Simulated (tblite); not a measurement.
**TiCl4 (titanium tetrachloride): GFN2-xTB**

What is the energy change on altering one bond length of TiCl4 (titanium tetrachloride) at GFN2-xTB? 

The results are computed with tblite 0.8.0.

5 further runs of the same task are left out: 5 set aside as unsound or not needed.

**What is known from experiment.**

Titanium tetrachloride, TiCl₄: the free molecule in the gas

The values below describe the tetrahedral molecule in the gas phase and are all taken from reference works, so they serve as general benchmarks rather than fine tests of a calculation.

Electron diffraction gives a Ti–Cl bond length of 2.170 Å [7]. Vibrational averaging makes a length measured in this way slightly greater than that at the minimum of the potential energy, by roughly a few thousandths of an ångström.

Vibrational spectroscopy gives all four fundamentals. One compilation puts the symmetric stretch ν₁ (A₁) at 389 cm⁻¹, the doubly degenerate bend ν₂ (E) at 114 cm⁻¹, the antisymmetric stretch ν₃ (F₂) at 498 cm⁻¹ and the triply degenerate bend ν₄ (F₂) at 136 cm⁻¹ [8].

Photoelectron spectroscopy places the lowest ionisation, from chlorine 3p π orbitals, at 11.8 eV, and a second ionisation of the same orbital character at 12.78 eV [3]. Another compilation gives a vertical ionisation energy of 11.78 eV for the t₁ orbital [4], which matches the first of these within rounding. The second band, about 1.0 eV higher, is to be compared with a deeper level and not with the first ionisation energy.

Thermochemical compilations give a standard enthalpy of formation of the gas from the elements of −763.2 kJ/mol [1], and −763.161 kJ/mol at 298 K [2]. These are the same number after rounding, and the agreement need not mean independent measurements. The standard entropy of the gas at 298 K is 354.8 J/(mol K) [6].

For the electric response, the tabulated average dipole polarizability of the ground state is 16.4 × 10⁻²⁴ cm³ [5], equivalent to 16.4 Å³.

Sources

[1] a printed reference work, on standard thermodynamic data of inorganic and organic substances
[2] a printed reference work, on thermochemical data of inorganic substances
[3] a printed reference work, on electronic spectra of transition-metal halide and oxide molecules
[4] a printed reference work, on photoelectron ionization energies of small inorganic molecules
[5] a printed reference work, on average electric dipole polarizabilities of molecules
[6] a printed reference work, on thermochemistry of titanium hydride, halides, oxides, carbide, nitride
[7] a printed reference work, on gas-phase molecular structures of inorganic molecules
[8] a printed reference work, on vibrational frequencies of tetrahedral halogeno compounds

This is context; the session makes no direct comparison.

## Step 1: Starting point

The species is TiCl4 (5 atoms), meant as a singlet with charge 0. SMILES: `[Cl][Ti]([Cl])([Cl])[Cl]`. The shape comes from GFN2-xTB, which is rough for such elements, and wasn't checked as a minimum.

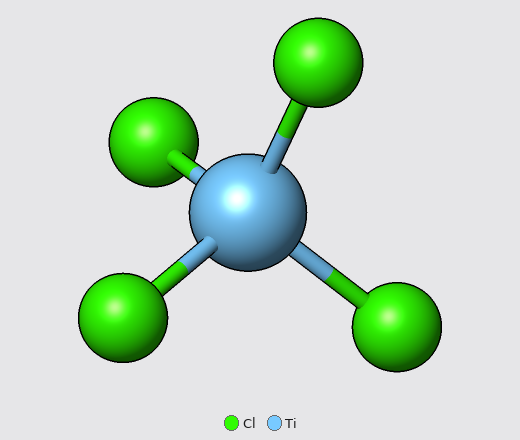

Viewed from a chosen angle; chlorine green, titanium blue.

## Step 2: Energy and forces at GFN2-xTB

job.py reads:

```python
"""GFN2-xTB energy and gradient"""
import json
import numpy as np
from tblite.interface import Calculator

symbols = ["Cl", "Ti", "Cl", "Cl", "Cl"]
numbers = np.array([17, 22, 17, 17, 17])
positions = np.array([  # bohr
    [-1.890501, -0.127934, 3.511319],
    [-0.000454, 0.000718, 0.000057],
    [3.229995, -2.337459, 0.142920],
    [-2.446912, -1.288207, -2.875596],
    [1.107871, 3.752883, -0.778699],
])

xtb = Calculator("GFN2-xTB", numbers, positions, charge=0, uhf=0)
xtb.set("accuracy", 0.1)
xtb.add("spin-polarization", 1.0)
wfn = xtb.singlepoint()

print(f"Total energy: {wfn.get('energy') * 27.211386:.8f} eV")
eps = np.atleast_2d(wfn.get("orbital-energies")) * 27.211386
occ = np.atleast_2d(wfn.get("orbital-occupations"))
filled = occ.sum(axis=0) if eps.shape[0] == 1 else occ[0]
homo = np.nonzero(filled > 0.5)[0].max()
print(f"HOMO {eps[0, homo]:.4f} eV")
if homo + 1 < eps.shape[1]:
    print(f"LUMO {eps[0, homo + 1]:.4f} eV, gap {eps[0, homo + 1] - eps[0, homo]:.4f} eV")
mu = wfn.get("dipole") * 2.541746
print(f"|mu|: {np.linalg.norm(mu):.4f} D, components " + " ".join(f"{c:.4f}" for c in mu))
q = wfn.get("charges")
g = wfn.get("gradient")
print("atom     charge      dE/dx        dE/dy        dE/dz   (Eh/bohr)")
for i, s in enumerate(symbols):
    print(f"{s:<2}{i + 1:<3} {q[i]:9.4f} {g[i, 0]:12.7f} {g[i, 1]:12.7f} {g[i, 2]:12.7f}")
print(f"gradient norm {np.linalg.norm(g):.6f} Eh/bohr")
out = {k: np.asarray(wfn.get(k)).tolist() for k in ("energy", "gradient", "charges", "dipole", "orbital-energies", "orbital-occupations")}
out.update(symbols=symbols, positions=(positions * 0.529177210903).tolist())
json.dump(out, open("results.json", "w"))
```

Launch:

```bash
$ python job.py
```

Log:

```text
------------------------------------------------------------
  cycle        total energy    energy error   density error
------------------------------------------------------------
      1     -19.84344263784  -1.9885618E+01   2.0864033E-01
      2     -20.05140026976  -2.0795763E-01   3.7573610E-02
      3     -20.05225503616  -8.5476640E-04   2.6943535E-02
      4     -20.05196360016   2.9143600E-04   8.5533234E-03
      5     -20.05245627521  -4.9267505E-04   2.8077067E-03
      6     -20.05248437636  -2.8101151E-05   2.9052937E-04
      7     -20.05248490511  -5.2875003E-07   1.1911720E-04
      8     -20.05248496174  -5.6628608E-08   4.9760383E-06
      9     -20.05248496096   7.8215123E-10   1.3970962E-05
     10     -20.05248496178  -8.1989882E-10   2.8381393E-06
     11     -20.05248496181  -2.6037839E-11   1.7454514E-06
------------------------------------------------------------

 total:                                   0.033 sec
Total energy: -545.65590855 eV
HOMO -12.5635 eV
LUMO -9.5683 eV, gap 2.9952 eV
|mu|: 0.0039 D, components -0.0021 0.0032 -0.0002
atom     charge      dE/dx        dE/dy        dE/dz   (Eh/bohr)
Cl1     -0.2235   -0.0000128   -0.0000087    0.0000290
Ti2      0.8939   -0.0000820    0.0001220   -0.0000357
Cl3     -0.2235    0.0000922   -0.0000703    0.0000017
Cl4     -0.2234    0.0000072   -0.0000051    0.0000014
Cl5     -0.2234   -0.0000046   -0.0000379    0.0000035
gradient norm 0.000197 Eh/bohr
```

Wall time 0.53 s (1 thread of Intel Xeon at 2.50GHz (Skylake/Cascade Lake), shared host).

## Step 3: The distorted shape at the same level

script.py reads:

```python
"""GFN2-xTB energy and gradient with ASE"""
import json
import numpy as np
from ase import Atoms
from tblite.ase import TBLite
from ase.units import Hartree
from ase.units import Debye

system = Atoms(
    symbols=["Cl", "Ti", "Cl", "Cl", "Cl"],
    positions=[
        [-0.612013, 0.136928, 2.314645],
        [0.388157, 0.205008, 0.456565],
        [2.097637, -1.032302, 0.532165],
        [-1.294850, -0.681690, -1.521700],
        [0.974657, 2.190568, 0.044465],
    ],
)
start = system.get_positions()

system.calc = TBLite(method="GFN2-xTB", accuracy=0.1, spin_polarization=1.0)
print(f"E: {system.get_potential_energy() / Hartree:.6f} Eh")
print(f"Dipole: {np.linalg.norm(system.get_dipole_moment()) / Debye:.4f} D")
print("Charges:", np.round(system.get_charges(), 4))
print("Forces (eV/angstrom):")
for a, F in zip(system, system.get_forces()):
    print(f"{a.symbol:<2} {F[0]:11.6f} {F[1]:11.6f} {F[2]:11.6f}")
json.dump(dict(energy=system.get_potential_energy(), forces=system.get_forces().tolist(), dipole=system.get_dipole_moment().tolist(), charges=system.get_charges().tolist(),
               symbols=system.get_chemical_symbols(), start=start.tolist(), final=system.positions.tolist()), open("results.json", "w"))
```

Launch:

```bash
$ python script.py
```

Log:

```text
------------------------------------------------------------
  cycle        total energy    energy error   density error
------------------------------------------------------------
      1     -19.76071928991  -1.9792480E+01   2.1782905E-01
      2     -20.00786308134  -2.4714379E-01   5.2365429E-02
      3     -20.01088971044  -3.0266291E-03   4.4400400E-02
      4     -20.00389796625   6.9917442E-03   4.9292660E-02
      5     -20.01195939359  -8.0614273E-03   9.3919084E-03
      6     -20.01241038000  -4.5098640E-04   4.0320747E-03
      7     -20.01242215067  -1.1770673E-05   2.4613902E-03
      8     -20.01243323156  -1.1080892E-05   7.6208001E-04
      9     -20.01243503032  -1.7987575E-06   7.5600097E-04
     10     -20.01243601478  -9.8445762E-07   2.0426149E-04
     11     -20.01243614853  -1.3375676E-07   2.0446015E-04
     12     -20.01243624689  -9.8351915E-08   3.6944142E-05
     13     -20.01243625295  -6.0638818E-09   9.7265696E-06
     14     -20.01243625217   7.8252427E-10   2.0225755E-05
     15     -20.01243625301  -8.4346041E-10   8.5164694E-06
     16     -20.01243625317  -1.6081003E-10   6.5902140E-07
------------------------------------------------------------

 total:                                   0.051 sec
E: -20.012436 Eh
Dipole: 2.4187 D
Charges: [-0.1876  0.9264 -0.1876 -0.3636 -0.1875]
Forces (eV/angstrom):
Cl   -0.033083   -0.009901    0.008263
Ti   -1.378671   -0.734759   -1.623521
Cl    0.005378   -0.025673   -0.019492
Cl    1.414024    0.745190    1.662222
Cl   -0.007647    0.025143   -0.027472
```

Run time: 0.51 s. Hardware: 1 thread of Intel Xeon at 2.50GHz (Skylake/Cascade Lake), shared host.

## Step 4: What came out

Level: GFN2-xTB.

```
                                                           quantity         value
                                          first shape: total energy  -20.05248 Eh
                                         first shape: dipole moment        0.00 D
                                           first shape: HOMO energy     -12.56 eV
                                           first shape: LUMO energy      -9.57 eV
                                         first shape: HOMO–LUMO gap       3.00 eV
                              first shape: largest force on an atom    0.008 eV/Å
                                      distorted shape: total energy  -20.01244 Eh
                                     distorted shape: dipole moment        2.42 D
                          distorted shape: largest force on an atom    2.306 eV/Å
energy change with the Ti2–Cl4 bond stretched from 2.111 to 2.744 Å      1.090 eV
```

In words: With the Ti2–Cl4 bond stretched from 2.111 to 2.744 Å the energy rises by 1.09 eV (25 kcal/mol). Mulliken charges (first shape) run from -0.22 on Cl3 to +0.89 on Ti2. Mulliken charges (distorted shape) run from -0.36 on Cl4 to +0.93 on Ti2.
